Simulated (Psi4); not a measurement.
# ClF (SMILES FCl): MP2/cc-pVTZ

What is the energy change on altering one bond length of ClF at MP2/cc-pVTZ? 

The calculation is run with Psi4 1.11.

1 further run of the same task is left out (it didn't finish).

**What is known from experiment.**

These values for the free ClF molecule come from reference works and suit a general check of a calculation better than a fine test.

The equilibrium Cl–F distance is given as $1.63$ Å [4], and a second compilation has $1.6281$ Å [5]. The two agree on rounding, and the equilibrium distance can be set directly beside a computed energy minimum.

For the bond dissociation energy, the compiled values are $61.0$ kcal/mol at 298 K [1], $60.5$ kcal/mol [2] and $60.3$ kcal/mol [3], a span of $0.7$ kcal/mol. A static bond energy computed without spin-orbit coupling lies above the 0 K dissociation energy by roughly 2 kcal/mol, about half of it zero-point energy and half the spin-orbit lowering of the free atoms, while the 298 K enthalpy is itself roughly 1 kcal/mol above the 0 K value.

The formation enthalpies agree less well. At 298 K one compilation gives $-13.5$ kcal/mol [10] and another $-50.3$ kJ/mol [11], or about $-12$ kcal/mol; an old value for 0 K is $-12.12 \pm 0.6$ kcal/mol [9]. The quantity hardly changes between these temperatures, so all three can be compared. Taken with the well-known enthalpies of the free atoms, the 298 K bond energy implies about $-13$ kcal/mol, which favours the more negative figure; the other two are doubtful.

The dipole moment is $0.88$ D [4] or $0.89$ D [6], which tests the magnitude of a computed dipole to about a hundredth of a debye.

The quadrupole coupling constant $eqQ$ of $^{35}$Cl is $-146.0$ MHz [8], and the same magnitude appears unsigned in another compilation [7]. A computed field gradient at chlorine must first be converted with a nuclear quadrupole moment, whose adopted value affects the comparison.

Sources

[1] a printed reference work, on bond dissociation energies of gaseous molecules
[2] a printed reference work, on bond properties of heteronuclear diatomic molecules
[3] a printed reference work, on bond lengths and energies of heteronuclear diatomics
[4] a printed reference work, on bond lengths and dipole moments of small molecules
[5] a printed reference work, on bond force constants and lengths of diatomic molecules
[6] a printed reference work, on preparation and properties of halogen fluorides
[7] a printed reference work, on nuclear quadrupole coupling in diatomic halides
[8] a printed reference work, on nuclear quadrupole coupling constants in molecules
[9] a printed reference work, on enthalpies of formation of small gas molecules
[10] a printed reference work, on thermodynamic properties of gaseous interhalogen compounds
[11] a printed reference work, on standard thermodynamic properties of inorganic substances

This is context; the session makes no direct comparison.

### 1 The molecule

The species is ClF (2 atoms), meant as a singlet with charge 0. SMILES: `FCl`. Geometry: relaxed at PBE0-D4/def2-TZVP.

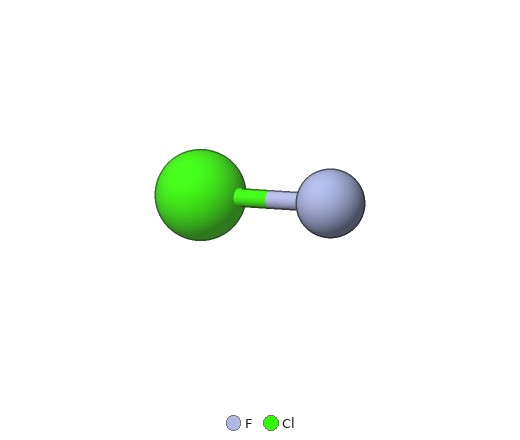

Viewed from a chosen angle; fluorine light blue, chlorine green.

### 2 A single-point energy at MP2/cc-pVTZ

File calc.dat:

```
memory 2.2 GB

molecule m {
  0 1
  F      0.000000     0.000000     0.031290
  Cl     0.000000     0.000000     1.650960
  units angstrom
  symmetry c1
  no_reorient
  no_com
}

set reference rhf
set puream true
set e_convergence 1e-09
set d_convergence 1e-08
set scf_type pk
set num_frozen_docc 6
set mp2_type conv

energy("mp2/cc-pVTZ")
print_variables()
```

Command:

```
$ psi4 -i calc.dat -o calc.out -n 1
```

calc.out:

```text
[...]
  Running in c1 symmetry.
[...]
  Nuclear repulsion =   49.988030421326570
[...]
  Multiplicity = 1
[...]
  Nalpha       = 13
  Nbeta        = 13
[...]
    Number of basis functions: 64
[...]
   @RHF iter   1:  -558.87808329107190   -3.16384e-01   3.88712e-03 ADIIS/DIIS
[...]
   @RHF iter  10:  -558.90131580631487   -2.47837e-11   8.57280e-09 DIIS
[...]
    Orbital Energies [Eh]
    ---------------------
    Doubly Occupied:
       1A   -104.935161     2A    -26.353816     3A    -10.652917
       4A     -8.120371     5A     -8.116240     6A     -8.116240
       7A     -1.641028     8A     -1.103832     9A     -0.725103
      10A     -0.725103    11A     -0.699857    12A     -0.490309
      13A     -0.490309
[...]
  @RHF Final Energy:  -558.90131580631487
   => Energetics <=
    Nuclear Repulsion Energy =             49.9880304213265703
    One-Electron Energy =                -873.4381232116774072
    Two-Electron Energy =                 264.5487769840359533
    Total Energy =                       -558.9013158063148694
[...]
 Multipole Moments:
 ------------------------------------------------------------------------------------
     Multipole            Electronic (a.u.)      Nuclear  (a.u.)        Total (a.u.)
 ------------------------------------------------------------------------------------
 L = 1.  Multiply by 2.5417464519 to convert [e a0] to [Debye]
 Dipole X            :          0.0000000            0.0000000            0.0000000
 Dipole Y            :          0.0000000            0.0000000            0.0000000
 Dipole Z            :        -53.1045043           53.5698239            0.4653196
 Magnitude           :                                                    0.4653196
[...]
	SCS-MP2 Total Energy (a.u.)        :  -559.33784292881842
	SOS-MP2 Total Energy (a.u.)        :  -559.30062804358522
	SCSN-MP2 Total Energy (a.u.)       :  -559.09781040034591
[...]
	SOS-PI-MP2 Total Energy (a.u.)     :  -559.36718008313028
[...]
	MP2 Total Energy (a.u.)            :  -559.34572065973953
[...]
```

Wall time 11 s (1 thread of Intel Xeon at 2.50GHz (Skylake/Cascade Lake), shared host); peak memory 0.43 GiB.

### 3 The distorted shape

File run.py:

```python
import psi4

psi4.set_memory(2200000000)
psi4.set_num_threads(1)
psi4.core.set_output_file('psi4.out', False)

molecule = psi4.geometry("""
0 1
F
Cl 1 2.1056
units angstrom
symmetry c1
no_reorient
no_com
""")

psi4.set_options({
    'puream': True,
    'e_convergence': 1e-09,
    'd_convergence': 1e-08,
    'scf_type': 'pk',
    'num_frozen_docc': 6,
    'mp2_type': 'conv',
})

energy_value, wavefunction = psi4.energy("mp2/cc-pVTZ", molecule=molecule, return_wfn=True)
print('E =', round(energy_value, 9))
```

Command:

```
$ python run.py
```

psi4.out:

```text
[...]
  Running in c1 symmetry.
[...]
  Nuclear repulsion =   38.451801497202702
[...]
  Multiplicity = 1
[...]
  Nalpha       = 13
  Nbeta        = 13
[...]
    Number of basis functions: 64
[...]
   @RHF iter   1:  -558.76674815696447   -6.95590e-01   5.10213e-03 DIIS/ADIIS
[...]
   @RHF iter  11:  -558.81792108564935   -1.70530e-12   2.64418e-09 DIIS
[...]
    Orbital Energies [Eh]
    ---------------------
    Doubly Occupied:
       1A   -104.972022     2A    -26.342582     3A    -10.686597
       4A     -8.153217     5A     -8.149589     6A     -8.149589
       7A     -1.540854     8A     -1.123228     9A     -0.661426
      10A     -0.661426    11A     -0.574676    12A     -0.534809
      13A     -0.534809
[...]
  @RHF Final Energy:  -558.81792108564935
   => Energetics <=
    Nuclear Repulsion Energy =             38.4518014972027018
    One-Electron Energy =                -850.3697931022276180
    Two-Electron Energy =                 253.1000705193755493
    Total Energy =                       -558.8179210856493455
[...]
 Multipole Moments:
 ------------------------------------------------------------------------------------
     Multipole            Electronic (a.u.)      Nuclear  (a.u.)        Total (a.u.)
 ------------------------------------------------------------------------------------
 L = 1.  Multiply by 2.5417464519 to convert [e a0] to [Debye]
 Dipole X            :         -0.0000000            0.0000000           -0.0000000
 Dipole Y            :          0.0000000            0.0000000            0.0000000
 Dipole Z            :          0.3273074            0.6085072            0.9358146
 Magnitude           :                                                    0.9358146
[...]
	SCS-MP2 Total Energy (a.u.)        :  -559.28867639048769
	SOS-MP2 Total Energy (a.u.)        :  -559.25090366814959
	SCSN-MP2 Total Energy (a.u.)       :  -559.01736105959424
[...]
	SOS-PI-MP2 Total Energy (a.u.)     :  -559.32306743189963
[...]
	MP2 Total Energy (a.u.)            :  -559.29205807141363
[...]
```

On the terminal:

```text
E = -559.292058071
```

It took 10 s on 1 thread of Intel Xeon at 2.50GHz (Skylake/Cascade Lake), shared host; peak memory 0.42 GiB.

### 4 Outcome

At MP2/cc-pVTZ, 6 core orbitals frozen:

| quantity | value |
| --- | --- |
| first shape: total energy | -559.34572 Eh |
| first shape: HOMO energy (Hartree–Fock orbitals) | -13.34 eV |
| first shape: LUMO energy (Hartree–Fock orbitals) | 1.89 eV |
| first shape: HOMO–LUMO gap (Hartree–Fock orbitals) | 15.23 eV |
| first shape: correlation energy (6 core orbitals frozen) | -444.4 mEh |
| distorted shape: total energy | -559.29206 Eh |
| distorted shape: HOMO energy (Hartree–Fock orbitals) | -14.55 eV |
| distorted shape: LUMO energy (Hartree–Fock orbitals) | -2.45 eV |
| distorted shape: HOMO–LUMO gap (Hartree–Fock orbitals) | 12.10 eV |
| distorted shape: correlation energy (6 core orbitals frozen) | -474.1 mEh |
| energy change with the F1–Cl2 bond stretched from 1.620 to 2.106 Å | 1.460 eV |

With the F1–Cl2 bond stretched from 1.620 to 2.106 Å the energy rises by 1.46 eV (34 kcal/mol). The first shape isn't relaxed at this level, so the change isn't measured from a minimum.
